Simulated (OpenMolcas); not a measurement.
# A workflow on singlet [SiH3]+

Aim: the energy (HF/3-21G), then a single-point energy (FCI/3-21G) of singlet [SiH3]+. 

The results are computed with OpenMolcas 26.06.

1 further run of the same task is left out (set aside as unsound or not needed).

**Experimental background.**

The silyl radical is a pyramid of $C_{3v}$ symmetry with three Si–H bonds and an unpaired electron in a silicon orbital of mixed 3s and 3p character; the values below are compiled ones from reference works. The 3p part of that orbital appears in ESR of the radical isolated in krypton, where the $^{29}\mathrm{Si}$ anisotropic coupling constant $B$ has a magnitude of $24$ G [5]. The isotropic $^{1}\mathrm{H}$ coupling of the matrix-trapped radical is $8.1$ G [6]. In krypton the radical rotates, and the observed $g_\perp = 2.005$ and $g_\parallel = 2.007$ [5] are motional averages, not the principal values of a fixed molecule.

The pyramid inverts through a planar form, and its umbrella mode $\nu_2$ ($A_1$) lies at $727.9\ \mathrm{cm^{-1}}$ in the gas [4]. This is an anharmonic interval in a double-well potential, so a harmonic frequency computed at the pyramidal minimum should lie above it.

For the energy of the bonds, the enthalpy of formation of the gas at $298$ K is given as $205.4 \pm 13$ kJ/mol [1] and as $200.4 \pm 2.5$ kJ/mol [2], which agree within their uncertainties. The $\mathrm{H_2Si{-}H}$ dissociation energy is listed as $268$ kJ/mol [3], which is low against the usual value of about $290$ kJ/mol and is doubtful as a benchmark. Adding an electron to the half-filled orbital releases $1.406$ eV, the electron affinity [3].

Sources

[1] a printed reference work, on heats of formation of free radicals
[2] a printed reference work, on enthalpies of formation of free radicals
[3] a printed reference work, on structure and properties of AH3 type molecules
[4] a printed reference work, on vibrational frequencies of pyramidal XH3 molecules
[5] a printed reference work, on ESR of matrix-isolated Group IV hydride radicals
[6] a printed reference work, on EPR hyperfine couplings of small inorganic radicals

The runs below aren't set against these values.

## Step 1: The molecule

The species is [SiH3]+ (4 atoms), meant as a singlet with charge +1. As SMILES of the parent species, `[SiH3]`. The shape is that of a GFN2-xTB optimisation. That shape belongs to the parent species and isn't relaxed for this state.

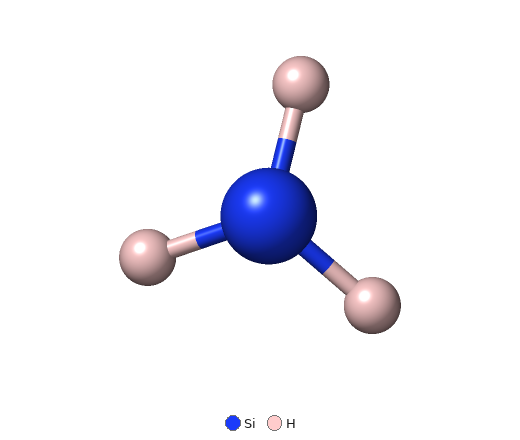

The structure, seen from a chosen angle (silicon blue, hydrogen pink).

## Step 2: The energy at HF/3-21G (run 1)

File struct.xyz:

```xyz
4

Si     0.206560    -0.018900    -0.115090
H      0.587110     0.661780     1.105640
H     -0.194960    -1.401590     0.043390
H     -0.598710     0.758710    -1.033940
```

File step1.input:

```
>>> EXPORT MOLCAS_PRINT=2

&gateway
  baslib=$CurrDir
  coord=struct.xyz
  basis=3-21G
  group=NoSym

&seward

&scf
  charge=1
  prorbitals=1 1
```

The basis set 3-21G is read from a file made from the Basis Set Exchange's data (not shown).

On the command line:

```
$ export MOLCAS_MEM=1860
$ pymolcas step1.input > step1.log
```

The log of the run:

```text
--- Start Module: gateway ---
[...]
--- Stop Module: gateway /rc=_RC_ALL_IS_WELL_ ---
--- Start Module: seward ---
[...]
      Basis functions           19
--- Stop Module: seward /rc=_RC_ALL_IS_WELL_ ---
--- Start Module: scf ---
[...]
       Convergence after   9 Iterations
[...]
::    Total SCF energy                               -288.7826143242
[...]
      Total spin, S                                     0.0000000000
[...]
      Total electronic charge=   16.000000
      Total            charge=    1.000000
[...]
      Dipole Moment (debye):
      Origin of the operator (angstrom)=    0.1797   -0.0164   -0.1001
                   X=  8.3157E-01               Y= -7.6164E-02               Z= -4.6292E-01           Total=  9.5478E-01
      Center of Charge (angstrom)
[...]
--- Stop Module: scf /rc=_RC_ALL_IS_WELL_ ---
[...]
```

Run time: 1.5 s. Hardware: 1 thread of Arm Neoverse V1, shared host; peak memory 0.37 GiB.

## Step 3: The energy at FCI/3-21G (run 2)

struct.xyz is that of step 2.

File step2.input:

```
* H3Si full CI
&gateway
baslib = $CurrDir
coord = struct.xyz
basis = 3-21G
group = NoSym
&seward
&rasscf
fileorb = $CurrDir/step1.ScfOrb
spin = 1
nactel = 6 0 0
inactive = 5
ras2 = 14
ciroot = 3 3 1
orblisting = Nothing
cionly
```

The basis set 3-21G is read from a file made from the Basis Set Exchange's data (not shown).

On the command line:

```
$ export MOLCAS_MEM=1860
$ pymolcas step2.input > step2.log
```

The log of the run:

```text
--- Start Module: gateway ---
[...]
--- Stop Module: gateway /rc=_RC_ALL_IS_WELL_ ---
--- Start Module: seward ---
[...]
      Basis functions           19
--- Stop Module: seward /rc=_RC_ALL_IS_WELL_ ---
--- Start Module: rasscf ---
[...]
      Number of active orbitals                 14
[...]
      Spin quantum number                      0.0
[...]
      Active orbitals                           14
[...]
      Number of CSFs                         41405
[...]
      Number of root(s) required                 3
[...]
      printout of CI-coefficients larger than  0.05 for root  1
      energy=    -288.851041
      conf/sym  11111111111111     Coeff  Weight
             1  22200000000000   0.97479 0.95021
            10  02220000000000  -0.05268 0.00278
[...]
      Natural orbitals and occupation numbers for root  1
      sym 1:   1.972721   1.963496   1.963504   0.008061   0.022115   0.022103   0.036409   0.002751   0.003447   0.003448
               0.000046   0.000353   0.000773   0.000773
      Natural orbitals and occupation numbers for root  2
      sym 1:   1.963889   1.933961   0.963499   1.037419   0.011494   0.025468   0.050162   0.002928   0.003494   0.002077
               0.003982   0.000380   0.000681   0.000564
      Natural orbitals and occupation numbers for root  3
      sym 1:   1.961120   0.954356   1.935342   1.048451   0.026581   0.011531   0.048526   0.002949   0.002048   0.003524
               0.003944   0.000361   0.000705   0.000562
[...]
::    RASSCF root number  1 Total energy:   -288.85104141
::    RASSCF root number  2 Total energy:   -288.66437450
::    RASSCF root number  3 Total energy:   -288.66429470
[...]
      Total electronic charge=   16.000000
      Total            charge=    1.000000
[...]
      Dipole Moment (debye):
      Origin of the operator (angstrom)=    0.1797   -0.0164   -0.1001
                   X=  7.9306E-02               Y=  9.0340E-02               Z=  1.2945E+00           Total=  1.3001E+00
      Center of Charge (angstrom)
[...]
--- Stop Module: rasscf /rc=_RC_ALL_IS_WELL_ ---
[...]
```

Run time: 3.6 s. Hardware: 1 thread of Arm Neoverse V1, shared host; peak memory 0.37 GiB.

The roots found:

| excited state | energy (eV) |
| --- | --- |
| 1 | 5.079 |
| 2 | 5.082 |

## Step 4: Results

```
                                                           quantity          value
                                      run 1, HF/3-21G: total energy  -288.78261 Eh
                                       run 1, HF/3-21G: HOMO energy      -21.00 eV
                                       run 1, HF/3-21G: LUMO energy       -7.47 eV
                                     run 1, HF/3-21G: HOMO–LUMO gap       13.54 eV
                                     run 2, FCI/3-21G: total energy  -288.85104 Eh
run 2, FCI/3-21G: lowest excitation energy within this active space        5.08 eV
```

In words: Mulliken charges (run 2, FCI/3-21G) run from -0.03 on H4 to +1.08 on Si1; they depend strongly on the basis.
